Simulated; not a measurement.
# LiI (Lithium Iodide) at 6 levels

Wanted: a comparison of 6 runs (HSE06/STO-3G, PBE/STO-3G, UPBE/STO-3G, UPBE0/STO-3G, wB97X/STO-3G, CCSD/STO-3G) of LiI (Lithium Iodide). 

The calculation is run with an electronic-structure code.

35 further runs of the same task are left out: 4 that didn't finish, 31 set aside as unsound or not needed.

**Experimental background.**

Lithium iodide, free LiI molecule

The values below are compiled reference values for the diatomic molecule in the gas phase, not for the rock-salt solid. In the $X\,^1\Sigma^+$ ground state the equilibrium bond length from molecular spectroscopy is $2.392$ Å [2], given elsewhere as $2.39$ Å [3]. The rotational constant $B_e$ is $0.4432\ \mathrm{cm^{-1}}$ [2], which matches this bond length for $^{7}\mathrm{Li}^{127}\mathrm{I}$.

The harmonic wavenumber $\omega_e$ is $498.2\ \mathrm{cm^{-1}}$ [2], and the stretching wavenumber of $498\ \mathrm{cm^{-1}}$ tabulated elsewhere [1] is the same harmonic constant, not the observed fundamental. A calculated harmonic value compares directly with $\omega_e$; anharmonicity puts the observed fundamental lower, by roughly $7\ \mathrm{cm^{-1}}$.

For the electric dipole moment, the tabulated values are $7.39$ D [3], $7.428$ D [4] and $7.43$ D [5], a spread of about $0.04$ D. The lowest appears to be the dipole moment at the equilibrium bond length, whereas the other two correspond to the vibrational ground state, so the difference is largely one of definition.

The bond dissociation energy is $347\ \mathrm{kJ\,mol^{-1}}$ [6]. Spin-orbit coupling matters here, because it lowers the ground level of the free iodine atom much more than it lowers the closed-shell molecule. A calculation that omits it therefore overestimates the dissociation energy, by roughly $30\ \mathrm{kJ\,mol^{-1}}$. Zero-point vibration makes the dissociation energy at absolute zero smaller than the static well depth by a further $3\ \mathrm{kJ\,mol^{-1}}$ or so.

The nuclear quadrupole coupling constant $eqQ$ of $^{127}\mathrm{I}$ is tabulated as $-198.2$ MHz [8], and its magnitude as $198.15$ MHz [7]. Both are old values, and later measurements give a slightly smaller magnitude, by roughly 2 %, so these values should not be used to judge a calculated electric field gradient more closely than that.

Sources

[1] a printed reference work, on vibrational frequencies versus valence and coordination number
[2] a printed reference work, on spectroscopic constants of diatomic molecules
[3] a printed reference work, on thermodynamic properties and molecular dipole moments tables
[4] a printed reference work, on electric dipole moments of small molecules
[5] a printed reference work, on bond lengths and dipole moments of small molecules
[6] a printed reference work, on melting points, boiling points and bond dissociation energies
[7] a printed reference work, on nuclear quadrupole coupling in diatomic halides
[8] a printed reference work, on nuclear quadrupole coupling constants in molecules

The runs below aren't set against these values.

## (1) The molecule

The species is LiI (2 atoms), meant as a singlet with charge 0. As SMILES, `[Li][I]`. The I2–Li1 distance was set to 2.990 Å, away from the relaxed value.

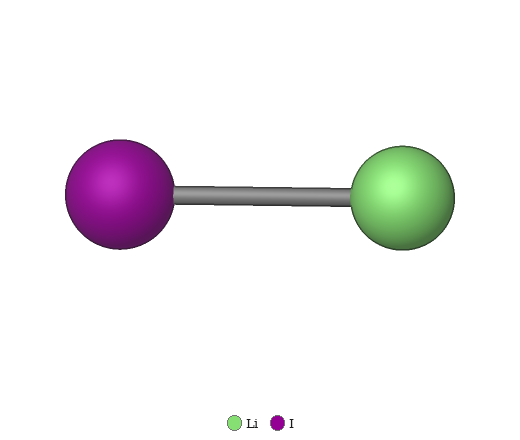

Viewed from a chosen angle; lithium green, iodine purple.

## (2) The energy at HSE06/STO-3G (run 1)

File molecule.yaml:

```yaml
crystal:
  periodic: [false, false, false]
  atoms:
    - {symbol: Li, position_ang: [0.000000, 0.000000, -0.597976]}
    - {symbol: I, position_ang: [0.000000, 0.000000, 2.391924]}
basis:
  gaussian: {orbitals: STO-3G}
accuracy: high
hamiltonian: {xc: {name: HSE06}}
```

Launch:

```
$ dft run molecule.yaml --threads 1 --pin off --max-ram 2610MiB --events-out events.jsonl --progress --plain --runs-dir runs
```

What it wrote:

```text
Warning: RAYON_NUM_THREADS=1 ignored (pool sized by the plan → 1); use --threads N
Functional definition: HSE06
  name "HSE06"
  parameter a = 0.25
  parameter omega = 0.11/bohr
  exchange = pbe_x - a*pbe_x_sr(omega) + a*exact_x_sr(omega)
  correlation = pbe_c
393 factors; integrals over basis functions are off by at most 4.8e-9 eV
55 factors; integrals over basis functions are off by at most 1.8e-9 eV
mean field evaluation 1: about -186669.5088 eV, gradient 7.5e0 eV
mean field evaluation 2: about -186664.7565 eV, gradient 3.0e1 eV
mean field evaluation 4: about -186670.2509 eV, gradient 4.7e-2 eV
mean field evaluation 8: about -186670.3056 eV, gradient 1.5e-2 eV
mean field evaluation 16: about -186670.3056 eV, gradient 2.3e-7 eV
mean field -186670.30561215 eV, -6860.0072015688 hartree, gradient 2.2e-9 eV, S^2 0.000000; 0 other end points of the search recorded, 0 dependent functions left out
reference -186670.30561498 eV, -6860.0072016730 hartree; 28, 28 occupied and 4, 4 virtual orbitals, 393 factors
Total energy: -186670.30561498 eV, -6860.0072016730 hartree
```

Wall time 2.2 s (1 thread of Arm Neoverse V2, shared host); peak memory 0.1 GiB.

## (3) The energy at PBE/STO-3G (run 2)

File molecule.yaml:

```yaml
crystal:
  periodic: [false, false, false]
  atoms:
    - symbol: Li
      position_ang: [0.000000, 0.000000, -0.597976]
    - symbol: I
      position_ang: [0.000000, 0.000000, 2.391924]
basis:
  gaussian:
    orbitals: STO-3G
hamiltonian:
  xc: pbe
accuracy: high
```

Launch:

```
$ dft run molecule.yaml --threads 1 --pin off --max-ram 2610MiB --events-out events.jsonl --progress --plain --runs-dir runs
```

What it wrote:

```text
Warning: RAYON_NUM_THREADS=1 ignored (pool sized by the plan → 1); use --threads N
Functional definition: PBE
  name "PBE"
  parameter kappa = 0.804
  parameter beta = 0.06672455060314922
  exchange = pbe_x(kappa = kappa, mu = beta*pi^2/3)
  correlation = pbe_c(beta = beta)
393 factors; integrals over basis functions are off by at most 4.8e-9 eV
mean field evaluation 1: about -186659.2214 eV, gradient 7.1e0 eV
mean field evaluation 2: about -186624.1991 eV, gradient 6.3e1 eV
mean field evaluation 4: about -186659.8742 eV, gradient 6.2e-1 eV
mean field evaluation 8: about -186659.8536 eV, gradient 4.2e-2 eV
mean field evaluation 16: about -186659.8536 eV, gradient 3.0e-8 eV
mean field -186659.85358067 eV, -6859.6230964966 hartree, gradient 1.2e-8 eV, S^2 0.000000; 0 other end points of the search recorded, 0 dependent functions left out
reference -186659.85358346 eV, -6859.6230965990 hartree; 28, 28 occupied and 4, 4 virtual orbitals, 393 factors
Total energy: -186659.85358346 eV, -6859.6230965990 hartree
```

It took 1.4 s on 1 thread of Arm Neoverse V2, shared host; peak memory 0.096 GiB.

Runs 3 to 5 aren't shown in full; the table further down has their settings and results.

## (4) The energy at CCSD/STO-3G (run 6)

File in.yaml:

```yaml
crystal:
  periodic: [false, false, false]
  atoms:
    - {symbol: Li, position_ang: [0.000000, 0.000000, -0.597976]}
    - {symbol: I, position_ang: [0.000000, 0.000000, 2.391924]}
basis:
  gaussian:
    orbitals: STO-3G
correlation:
  method: ccsd
  frozen_orbitals: {I: 18, Li: 0}
accuracy: high
scf:
  omitted_lower_state_checks: [cluster_reference, increment]
```

Launch:

```
$ dft run in.yaml --threads 1 --pin off --max-ram 2610MiB --events-out events.jsonl --progress --plain --runs-dir runs
```

What it wrote, cut to the lines that bear on the results:

```text
Warning: RAYON_NUM_THREADS=1 ignored (pool sized by the plan → 1); use --threads N
Functional definition: HF
  name "HF"
[...]
393 factors; integrals over basis functions are off by at most 4.8e-9 eV
[...]
mean field -186617.55077570 eV, -6858.0684970877 hartree, gradient 2.7e-8 eV, S^2 0.000000; 0 other end points of the search recorded, 0 dependent functions left out
18 core orbitals not correlated: weight in the atoms' cores, before any rotation towards them, 1.000 or more for the frozen orbitals, at most 0.000 for the correlated occupied ones
reference -186617.55077570 eV, -6858.0684970877 hartree; 10, 10 occupied and 4, 4 virtual orbitals, 393 factors
second order -0.35085609 eV of doubles, -0.00000000 eV of singles
cycle   1  -0.38614472 eV  change   -3.5e-2 eV  update   7.2e-2
[...]
cycle  18  -0.46620888 eV  change  -4.2e-10 eV  update   1.3e-9
Total energy: -186618.01698457 eV, -6858.0856299479 hartree
Checks for a lower state left out: cluster_reference, increment
```

Wall time 0.38 s (1 thread of Arm Neoverse V2, shared host).

## (5) Overview of the runs

```tsv
run	level	frozen core orbitals	energy (Eh)	wall time
1	HSE06/STO-3G	–	-6860.007202	2.2 s
2	PBE/STO-3G	–	-6859.623097	1.4 s
3	UPBE/STO-3G	–	-6859.623097	4.2 s
4	UPBE0/STO-3G	–	-6859.982225	3.3 s
5	wB97X/STO-3G	–	-6860.463432	8.1 s
6	CCSD/STO-3G	18	-6858.085630	0.38 s
```

## (6) What came out

```
                                           quantity           value
                                run 6: total energy  -6858.08563 Eh
run 6: correlation energy (18 core orbitals frozen)       -17.1 mEh
                               run 6: T1 diagnostic           0.018
```

What this shows: Totals of different functionals can't be ranked against each other. In runs 1, 2, 3, 4, 5, 6 the basis is minimal, so the values are rough. In runs 1, 2, 3, 4, 5, 6 relativity is left out where basis or elements ask for it. All runs together took 20 s, the longest 8.1 s.
